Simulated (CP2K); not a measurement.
# PF3 (phosphorus trifluoride) at HF/STO-3G

What is the energy change on altering one bond length of PF3 (phosphorus trifluoride) at HF/STO-3G? 

The calculation is run with CP2K 2026.2.

3 further runs of the same task are left out: 3 that didn't finish.

**What is known from experiment.**

These values describe the free PF₃ molecule in the gas phase, a pyramidal symmetric top, and all come from reference works. The rotational constant for the axes perpendicular to the symmetry axis (A = B) is 7819.9 MHz, compiled from rotational spectroscopy [5]. Another compilation gives 0.260847 cm⁻¹ [4], which on conversion agrees to about 0.1 MHz.

All four fundamentals appear in two compilations each. The symmetric stretch ν₁ (A₁) is put at 893.2 cm⁻¹ [2] and 892 cm⁻¹ [3], and the symmetric bend ν₂ (A₁) at 486.5 cm⁻¹ [2] and 487 cm⁻¹ [3]. The degenerate stretch ν₃ (E) is put at 858.4 cm⁻¹ [2] and 860 cm⁻¹ [1], and the degenerate bend ν₄ (E) at 345.6 cm⁻¹ [2] and 344 cm⁻¹ [1]. Within each pair the difference is below 2 cm⁻¹. Because these are observed fundamentals, harmonic wavenumbers calculated for the static molecule should lie higher, by roughly 10 cm⁻¹ for the stretches.

The dipole moment is given as 1.03 D [9] and 1.0 D [7]. For the geometry, one work gives a P–F length of 157 pm and an F–P–F angle of 97.7° [6]. Another gives a length of 1.56 Å, from gas electron diffraction or microwave work [8].

The first ionisation energy is 12.30 eV [13]. This matches the vertical energy usually reported for PF₃; the adiabatic energy is lower. The electron affinity is given as −1 eV [13], the negative sign meaning that the anion lies above the neutral molecule and a free electron.

The enthalpy of formation is less settled. The standard value for the gas is given as −958.4 kJ/mol [10], whereas other compilations have about −919 kJ/mol. A value of −944.8 kJ/mol, derived from the reaction of CaF₂ with PCl₃ [12], is 13.6 kJ/mol less negative than the first. An older value for the ideal gas, formed from the elements at 0 K, is −224.0 ± 0.9 kcal/mol [11]. Any comparison must use the same reference form of phosphorus, since red phosphorus lies below white by roughly 18 kJ/mol per mole of atoms.

Three geometric values are doubtful. A P–F length of 1.54 Å [7] is an old value and is short against the usual 1.57 Å. The accompanying F–P–F angle of 104° [7] is also old and is clearly too wide, the usual angle being about 97.8°. An angle of 96.9°, from gas electron diffraction or microwave work [8], is much closer but still slightly low, and later gas-phase work favours the larger angle.

Sources

[1] a printed reference work, on vibrational frequencies and rotational constants of small molecules
[2] a printed reference work, on vibrational frequencies of pyramidal inorganic molecules and ions
[3] a printed reference work, on rotational constants, vibrational frequencies and rotation barriers of molecules
[4] a printed reference work, on rotational constants and geometries of four-atomic molecules
[5] a printed reference work, on rotational energy levels of symmetric rotor molecules
[6] a printed reference work, on bonding and geometry of period 3 fluorides
[7] a printed reference work, on dipole moments and bond data of small molecules
[8] a printed reference work, on shapes of AB3 molecules and bond angles
[9] a printed reference work, on dielectric and dipole properties of inorganic substances
[10] a printed reference work, on standard thermodynamic properties of inorganic substances
[11] a printed reference work, on enthalpies of formation of small gas molecules
[12] a printed reference work, on thermochemistry and electrode potentials of phosphorus compounds
[13] a printed reference work, on absolute electronegativity and hardness of atoms and ligands

This is context; the session makes no direct comparison.

### Step 1. The system as given

PF3: 4 atoms, total charge 0, spin state singlet. SMILES: `FP(F)F`. Geometry: relaxed at PBE0-D4/def2-TZVP.

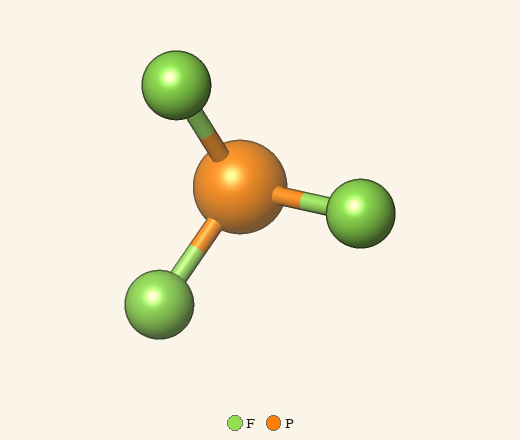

Viewed from a chosen angle; fluorine green, phosphorus orange.

### Step 2. The energy at HF/STO-3G

job.inp

```
&FORCE_EVAL
    METHOD Quickstep
    &DFT
        BASIS_SET_FILE_NAME ./sto_3g.basis
        POTENTIAL_FILE_NAME POTENTIAL
        &QS
            METHOD GAPW
            EPS_DEFAULT 1.0E-10
        &END QS
        &MGRID
            CUTOFF 280
            REL_CUTOFF 50
            NGRIDS 4
        &END MGRID
        &POISSON
            PERIODIC NONE
            POISSON_SOLVER WAVELET
        &END POISSON
        &SCF
            SCF_GUESS ATOMIC
            EPS_SCF 1.0E-07
            MAX_SCF 150
            ADDED_MOS 5
            &DIAGONALIZATION
                ALGORITHM STANDARD
            &END DIAGONALIZATION
            &MIXING
                METHOD DIRECT_P_MIXING
                ALPHA 0.4
            &END MIXING
        &END SCF
        &XC
            &XC_FUNCTIONAL NONE
            &END XC_FUNCTIONAL
            &HF
                FRACTION 1
                &SCREENING
                    EPS_SCHWARZ 1.0E-10
                &END SCREENING
                &MEMORY
                    MAX_MEMORY 1050
                &END MEMORY
            &END HF
        &END XC
        &PRINT
            &MOMENTS
                PERIODIC F
                REFERENCE COM
                MAX_MOMENT 1
            &END MOMENTS
            &MO ON
                ENERGIES T
                OCCUPATION_NUMBERS T
                NDIGITS 6
                &EACH
                    QS_SCF 0
                &END EACH
                ADD_LAST NUMERIC
            &END MO
            &LOWDIN ON
            &END LOWDIN
            &HIRSHFELD OFF
            &END HIRSHFELD
        &END PRINT
    &END DFT
    &SUBSYS
        &CELL
            ABC 11.9 11.9 11.9
            PERIODIC NONE
        &END CELL
        &COORD
            F      0.834400    -0.663200     0.874500
            P     -0.297500     0.314600     0.392300
            F     -1.061900    -0.696500    -0.536900
            F      0.525000     1.045200    -0.730000
        &END COORD
        &TOPOLOGY
            &CENTER_COORDINATES
            &END CENTER_COORDINATES
        &END TOPOLOGY
        &KIND F
            BASIS_SET STO-3G
            POTENTIAL ALL
            LEBEDEV_GRID 194
            RADIAL_GRID 100
        &END KIND
        &KIND P
            BASIS_SET STO-3G
            POTENTIAL ALL
            LEBEDEV_GRID 194
            RADIAL_GRID 100
        &END KIND
    &END SUBSYS
&END FORCE_EVAL
&GLOBAL
    PROJECT_NAME job
    RUN_TYPE ENERGY
    PRINT_LEVEL MEDIUM
&END GLOBAL
```

Run with:

```bash
$ OMP_NUM_THREADS=1 cp2k.psmp job.inp > job.out
```

Log:

```text
CP2K| version string:                                       CP2K version 2026.2
 CP2K| Input file name                                                   job.inp

 GLOBAL| Basis set file name                                      ./sto_3g.basis
 GLOBAL| Potential file name                                           POTENTIAL
 GLOBAL| Coordinate file name                                      __STD_INPUT__
 GLOBAL| Method name                                                        CP2K
 GLOBAL| Project name                                                        job
 GLOBAL| Run type                                                         ENERGY
 GLOBAL| FFT library                                                       FFTW3
 GLOBAL| Diagonalization library                                       ScaLAPACK
 GLOBAL| Global print level                                               MEDIUM
 GLOBAL| Total number of message passing processes                             1
 GLOBAL| Number of threads for this process                                    1
 GLOBAL| CPU model name                                                  UNKNOWN

 CELL| Volume [angstrom^3]:                                          1685.159000
 CELL| Vector a [angstrom]:      11.900     0.000     0.000   |a| =    11.900000
 CELL| Vector b [angstrom]:       0.000    11.900     0.000   |b| =    11.900000
 CELL| Vector c [angstrom]:       0.000     0.000    11.900   |c| =    11.900000
 CELL| Angle (b,c), alpha [degree]:                                    90.000000
 CELL| Angle (a,c), beta  [degree]:                                    90.000000
 CELL| Angle (a,b), gamma [degree]:                                    90.000000
 CELL| Numerically orthorhombic:                                             YES
 CELL| Periodicity                                                          NONE

 GENERATE|  Preliminary Number of Bonds generated:                             0
 GENERATE|  Achieved consistency in connectivity generation.

 *** WARNING in qs_environment.F:2210 :: More added MOs requested than     ***
 *** available. The full set of unoccupied MOs will be used. Use           ***
 *** 'ADDED_MOS -1' to always use all available MOs and to get rid of this ***
 *** warning.                                                              ***

 DFT| Spin restricted Kohn-Sham (RKS) calculation                            RKS
 DFT| Multiplicity                                                             1
 DFT| Number of spin states                                                    1
 DFT| Charge                                                                   0
 DFT| Self-interaction correction (SIC)                                       NO
 DFT| Cutoffs: density                                              1.000000E-10
 DFT|          gradient                                             1.000000E-10
 DFT|          tau                                                  1.000000E-10
 DFT|          cutoff_smoothing_range                               0.000000E+00
 DFT| XC density smoothing                                                  NONE
 DFT| XC derivatives                                                          PW

 FUNCTIONAL| NO EXCHANGE-CORRELATION FUNCTIONAL USED.

 QS| Method:                                                                GAPW
 QS| Density plane wave grid type                        NON-SPHERICAL FULLSPACE
 QS| Number of grid levels:                                                    4
 QS| Density cutoff [a.u.]:                                                140.0
 QS| Multi grid cutoff [a.u.]: 1) grid level                               140.0
 QS|                           2) grid level                                46.7
 QS|                           3) grid level                                15.6
 QS|                           4) grid level                                 5.2
 QS| Grid level progression factor:                                          3.0
 QS| Relative density cutoff [a.u.]:                                        25.0
 QS| Interaction thresholds: eps_pgf_orb:                                1.0E-05
 QS|                         eps_filter_matrix:                          0.0E+00
 QS|                         eps_core_charge:                            1.0E-12
 QS|                         eps_rho_gspace:                             1.0E-10
 QS|                         eps_rho_rspace:                             1.0E-10
 QS|                         eps_gvg_rspace:                             1.0E-05
 QS|                         eps_ppl:                                    1.0E-02
 QS|                         eps_ppnl:                                   1.0E-07
 QS| GAPW|      One center basis from orbital basis primitives
 QS| GAPW|                   eps_fit:                                    1.0E-04
 QS| GAPW|                   eps_iso:                                    1.0E-12
 QS| GAPW|                   eps_svd:                                    1.0E-08
 QS| GAPW|                   eps_cpc:                                    1.0E-10
 QS| GAPW|   atom-r-grid: quadrature:                                     GC_LOG
 QS| GAPW|      atom-s-grid:  max l :                                          2
 QS| GAPW|      max_l_rho0 :                                                   2

 ATOMIC KIND INFORMATION

  1. Atomic kind: F                                     Number of atoms:       3

     Orbital Basis Set                                                    STO-3G

[... 144 lines left out ...]
 Number of orbital functions:                                                 24
 Number of independent orbital functions:                                     24

 SCF WAVEFUNCTION OPTIMIZATION

  Step     Update method      Time    Convergence         Total energy    Change
  ------------------------------------------------------------------------------

     1 P_Mix/Diag. 0.40E+00    2.0     0.69975806      -630.7441025343 -6.31E+02
     2 P_Mix/Diag. 0.40E+00    1.0     0.32467762      -630.7800368011 -3.59E-02
     3 P_Mix/Diag. 0.40E+00    1.0     0.17448354      -630.8367284843 -5.67E-02
     4 P_Mix/Diag. 0.40E+00    1.0     0.11286275      -630.8914095479 -5.47E-02
     5 P_Mix/Diag. 0.40E+00    1.0     0.07125351      -630.9345545964 -4.31E-02
     6 DIIS/Diag.  0.11E-01    1.0     0.06807948      -630.9652808001 -3.07E-02
     7 DIIS/Diag.  0.21E-02    1.0     0.00474483      -631.0218465086 -5.66E-02
     8 DIIS/Diag.  0.29E-02    1.0     0.00910209      -631.0218399228  6.59E-06
     9 DIIS/Diag.  0.47E-02    1.0     0.00558603      -631.0218154843  2.44E-05
    10 DIIS/Diag.  0.57E-04    1.0     0.00008031      -631.0218564721 -4.10E-05
    11 DIIS/Diag.  0.79E-05    1.0     0.00001235      -631.0218564823 -1.02E-08
    12 DIIS/Diag.  0.63E-06    1.0     0.00000068      -631.0218564826 -2.68E-10
    13 DIIS/Diag.  0.28E-06    1.0     0.00000045      -631.0218564826 -2.39E-12
    14 DIIS/Diag.  0.97E-08    1.0     0.00000001      -631.0218564826  4.55E-13

  *** SCF run converged in    14 steps ***

  Electronic density on regular grids:        -26.6800286831       15.3199713169
  Core density on regular grids:               42.0000000000        0.0000000000
  Hard and soft densities (Lebedev):          -43.7426371336      -28.4226138875
  Total Rho_soft + Rho1_hard - Rho1_soft      -42.0000519292
  Total charge density (r-space):              -0.0000519292
  Total Rho_soft + Rho0_soft (g-space):        -0.0000521956

  Overlap energy of the core charge distribution:               0.00000010096508
  Self energy of the core charge distribution:               -461.29790893607498
  Core Hamiltonian energy:                                   -198.46054949063759
  Hartree energy:                                              61.58508958904264
  Exchange-correlation energy:                                  0.00000000000000
  Hartree-Fock Exchange energy:                               -53.77652496293412

  GAPW| Exc from hard and soft atomic rho1:                     0.00000000000000
  GAPW| local Eh = 1 center integrals:                         20.92803721705885

  Total energy:                                              -631.02185648258001

 MO| EIGENVALUES AND OCCUPATION NUMBERS
 MO|
 MO|  Index      Eigenvalue [a.u.]        Eigenvalue [eV]             Occupation
 MO|      1             -79.112988           -2152.773890               2.000000
 MO|      2             -25.874657            -704.085226               2.000000
 MO|      3             -25.874290            -704.075226               2.000000
[... 20 lines of this table left out ...]
 MO|     24               0.572228              15.571105               0.000000
 MO| Sum:                                                              42.000000
 MO| E(Fermi):           -0.306613 a.u.         -8.343371 eV
 MO| Band gap:            0.741385 a.u.         20.174098 eV

 !-----------------------------------------------------------------------------!
                     Mulliken Population Analysis

 #  Atom  Element  Kind  Atomic population                           Net charge
       1     F        1          9.315403                             -0.315403
       2     P        2         14.053808                              0.946192
       3     F        1          9.315388                             -0.315388
       4     F        1          9.315401                             -0.315401
 # Total charge                             42.000000                  0.000000

 !-----------------------------------------------------------------------------!

 LOWDIN POPULATION ANALYSIS

 #  Atom  Element  Kind  Atomic population                           Net charge
       1     F        1          9.275747                             -0.275747
       2     P        2         14.172755                              0.827245
       3     F        1          9.275749                             -0.275749
       4     F        1          9.275748                             -0.275748
 # Total charge                             42.000000                  0.000000

 ELECTRIC/MAGNETIC MOMENTS
  Reference Point [Bohr]             11.38229452     10.99536887     11.20821672
  Charges
    Electronic=    -42.00000000    Core=    42.00000000    Total=     0.00000000
  Dipoles are based on the traditional operator.
  Dipole moment [Debye]
    X= -0.6419724E+00 Y=  0.6789530E+00 Z=  0.8467870E+00  Total=      1.2610131

 ENERGY| Total FORCE_EVAL ( QS ) energy [hartree]           -631.021856482580006

 MEMORY| Estimated peak process memory [MiB]                                 653

 -------------------------------------------------------------------------------
 ----                             MULTIGRID INFO                            ----
 -------------------------------------------------------------------------------
 count for grid        1:           2232          cutoff [a.u.]          140.00
 count for grid        2:            194          cutoff [a.u.]           46.67
 count for grid        3:             33          cutoff [a.u.]           15.56
 count for grid        4:              8          cutoff [a.u.]            5.19
 total gridlevel count  :           2467

 -------------------------------------------------------------------------------
 -                                                                             -
 -                                T I M I N G                                  -
 -                                                                             -
 -------------------------------------------------------------------------------
 SUBROUTINE                       CALLS  ASD         SELF TIME        TOTAL TIME
                                MAXIMUM       AVERAGE  MAXIMUM  AVERAGE  MAXIMUM
 CP2K                                 1  1.0    0.027    0.027   16.293   16.293
 qs_energies                          1  2.0    0.000    0.000   15.603   15.603
 scf_env_do_scf                       1  3.0    0.000    0.000   15.316   15.316
 scf_env_do_scf_inner_loop           14  4.0    0.001    0.001   15.316   15.316
 qs_ks_update_qs_env                 14  5.0    0.000    0.000   12.535   12.535
 rebuild_ks_matrix                   14  6.0    0.000    0.000   12.535   12.535
 qs_ks_build_kohn_sham_matrix        14  7.0    0.002    0.002   12.535   12.535
 fft_wrap_pw1pw2                    187  9.2    0.003    0.003    8.671    8.671
 fft_wrap_pw1pw2_140                100 10.0    0.052    0.052    8.109    8.109
 pw_poisson_solve                    14  8.0    0.251    0.251    7.677    7.677
 fft3d_s                            188 11.1    5.094    5.094    5.106    5.106
 ps_wavelet_solve                    14  9.0    3.739    3.739    3.782    3.782
 qs_rho_update_rho_low               15  5.0    0.000    0.000    3.037    3.037
 calculate_rho_elec                  15  6.0    0.084    0.084    3.034    3.034
 density_rs2pw                       15  7.0    0.001    0.001    2.865    2.865
 -------------------------------------------------------------------------------

 -------------------------------------------------------------------------------
```

Run time: 17 s. Hardware: 1 thread of Arm Neoverse N1, shared host; peak memory 0.69 GiB.

(Part 1 of 2 ends here.)
